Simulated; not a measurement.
# GeH3Cl (SMILES [Cl][GeH3]): CCSD(T)/def2-TZVP

Aim: the vertical ionisation energy of GeH3Cl at CCSD(T)/def2-TZVP, from 2 runs. 

The results are computed with an electronic-structure code.

46 further runs of the same task are left out: 6 that didn't finish, 40 set aside as unsound or not needed.

**What is known from experiment.**

The values here refer to the free GeH₃Cl molecule, a symmetric top of C₃ᵥ symmetry, and all are compiled values from reference works. The Ge–Cl bond length is 2.150 Å, from infrared and microwave spectroscopy of the gas [3]. The total electric dipole moment in the gas phase is 2.13 ± 0.02 D [2].

Vibrational spectroscopy of the gas gives all six fundamentals, three of species a₁ and three doubly degenerate ones of species e. The Ge–H stretches lie at 2121 cm⁻¹ (ν₁, a₁) and 2129.1 cm⁻¹ (ν₄, e) [1]. The GeH₃ deformations follow at 848 cm⁻¹ (ν₂, a₁) and 874.7 cm⁻¹ (ν₅, e), and the GeH₃ rock at 603.9 cm⁻¹ (ν₆, e) [1]. The lowest fundamental, mainly the Ge–Cl stretch, is at 423 cm⁻¹ (ν₃, a₁) [1]. The two Ge–H stretches are thus only about 8 cm⁻¹ apart, with the degenerate one higher, while the two deformations differ by about 27 cm⁻¹ in the same order.

These are observed fundamentals, and anharmonicity places the two Ge–H stretches some tens of cm⁻¹ below the corresponding harmonic frequencies, with much smaller effects expected for the Ge–Cl stretch. The compiled values suit a general check of a calculation better than a fine test.

Sources

[1] a printed reference work, on vibrational frequencies of small polyatomic molecules
[2] a printed reference work, on gas-phase electric dipole moments of inorganic molecules
[3] a printed reference work, on gas-phase molecular structures, bond lengths and angles

This is context; the session makes no direct comparison.

### 1 The molecule

GeH3Cl: 5 atoms, total charge 0, spin state singlet. SMILES: `[Cl][GeH3]`. Geometry: relaxed at PBE0-D4/def2-TZVP.

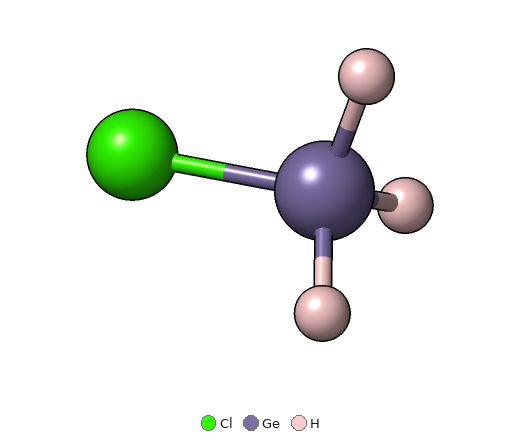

The structure, seen from a chosen angle (chlorine green, germanium purple, hydrogen pink).

### 2 The energy at CCSD(T)/def2-TZVP

job.yaml

```yaml
crystal:
  periodic: [false, false, false]
  atoms:
    - {symbol: Cl, position_ang: [-1.875800, -0.025100, 0.641300]}
    - {symbol: Ge, position_ang: [0.161800, -0.013900, -0.060600]}
    - {symbol: H, position_ang: [0.160400, 0.656200, -1.438100]}
    - {symbol: H, position_ang: [0.619000, -1.473700, -0.140600]}
    - {symbol: H, position_ang: [0.984500, 0.782900, 0.956700]}
basis:
  gaussian:
    orbitals: def2-TZVP
total_charge: 0
correlation:
  method: ccsd_t
  frozen_orbitals: {Cl: 5, Ge: 9, H: 0}
accuracy: high
scf:
  omitted_lower_state_checks: [cluster_reference, increment]
```

Run with:

```bash
$ dft run job.yaml --threads 1 --pin off --max-ram 3480MiB --events-out events.jsonl --progress --plain --runs-dir runs
```

Log (excerpt; [...] marks lines left out):

```text
Warning: RAYON_NUM_THREADS=1 ignored (pool sized by the plan → 1); use --threads N
Functional definition: HF
  name "HF"
[...]
1678 factors; integrals over basis functions are off by at most 4.4e-9 eV
[...]
mean field -69026.09923790 eV, -2536.6623594225 hartree, gradient 5.8e-8 eV, S^2 0.000000; 0 other end points of the search recorded, 0 dependent functions left out
14 core orbitals not correlated: weight in the atoms' cores, before any rotation towards them, 1.000 or more for the frozen orbitals, at most 0.000 for the correlated occupied ones
reference -69026.09923790 eV, -2536.6623594225 hartree; 12, 12 occupied and 77, 77 virtual orbitals, 1678 factors
second order -11.97563430 eV of doubles, -0.00000000 eV of singles
cycle   1  -12.37891159 eV  change   -4.0e-1 eV  update   7.9e-2
[...]
cycle  18  -12.81355141 eV  change    1.0e-9 eV  update   2.0e-9
perturbative correction -0.45903797 eV, -0.0168693343 hartree
Total energy: -69039.37182729 eV, -2537.1501180857 hartree
Checks for a lower state left out: cluster_reference, increment
```

Wall time 23 s (1 thread of Arm Neoverse V1, shared host); peak memory 0.6 GiB.

### 3 The doublet cation at the same level

run.yaml

```yaml
basis:
  gaussian:
    orbitals: def2-TZVP
crystal:
  periodic: [false, false, false]
  atoms:
    - {symbol: Cl, position_ang: [-1.875800, -0.025100, 0.641300]}
    - {symbol: Ge, position_ang: [0.161800, -0.013900, -0.060600]}
    - {symbol: H, position_ang: [0.160400, 0.656200, -1.438100]}
    - {symbol: H, position_ang: [0.619000, -1.473700, -0.140600]}
    - {symbol: H, position_ang: [0.984500, 0.782900, 0.956700]}
total_charge: 1
magnetization:
  spin_polarized: true
  initial_magnetization: 1
correlation:
  method: ccsd_t
  frozen_orbitals: {Cl: 5, Ge: 9, H: 0}
accuracy: high
scf:
  omitted_lower_state_checks: [cluster_reference, increment]
```

Run with:

```bash
$ dft run run.yaml --threads 1 --pin off --max-ram 3480MiB --events-out events.jsonl --progress --plain --runs-dir runs
```

Log:

```text
Warning: RAYON_NUM_THREADS=1 ignored (pool sized by the plan → 1); use --threads N
[... 17 lines left out ...]
14 core orbitals not correlated: weight in the atoms' cores, before any rotation towards them, 1.000 or more for the frozen orbitals, at most 0.000 for the correlated occupied ones
[... 36 lines left out ...]
Total energy: -69028.03486278 eV, -2536.7334923245 hartree
Checks for a lower state left out: cluster_reference, increment
```

It took 3.5 min on 1 thread of Arm Neoverse V1, shared host; peak memory 1.2 GiB.

### 4 What came out

Level: CCSD(T)/def2-TZVP, 14 core orbitals frozen.

```
                                                    quantity           value
                                singlet GeH3Cl: total energy  -2537.15012 Eh
singlet GeH3Cl: correlation energy (14 core orbitals frozen)      -487.8 mEh
                              singlet GeH3Cl: (T) correction      -16.87 mEh
                               singlet GeH3Cl: T1 diagnostic           0.010
                                doublet cation: total energy  -2536.73349 Eh
doublet cation: correlation energy (14 core orbitals frozen)      -457.5 mEh
                              doublet cation: (T) correction      -16.10 mEh
           doublet cation: ⟨S²⟩ of the reference determinant           0.763
                               doublet cation: T1 diagnostic           0.031
          vertical ionisation energy (to the doublet cation)       11.337 eV
```

**Reading.** Removing an electron at fixed nuclei costs 11.34 eV (261 kcal/mol). The triples (singlet GeH3Cl) make up 3.5 % of the correlation energy. The triples (doublet cation) make up 3.5 % of the correlation energy.
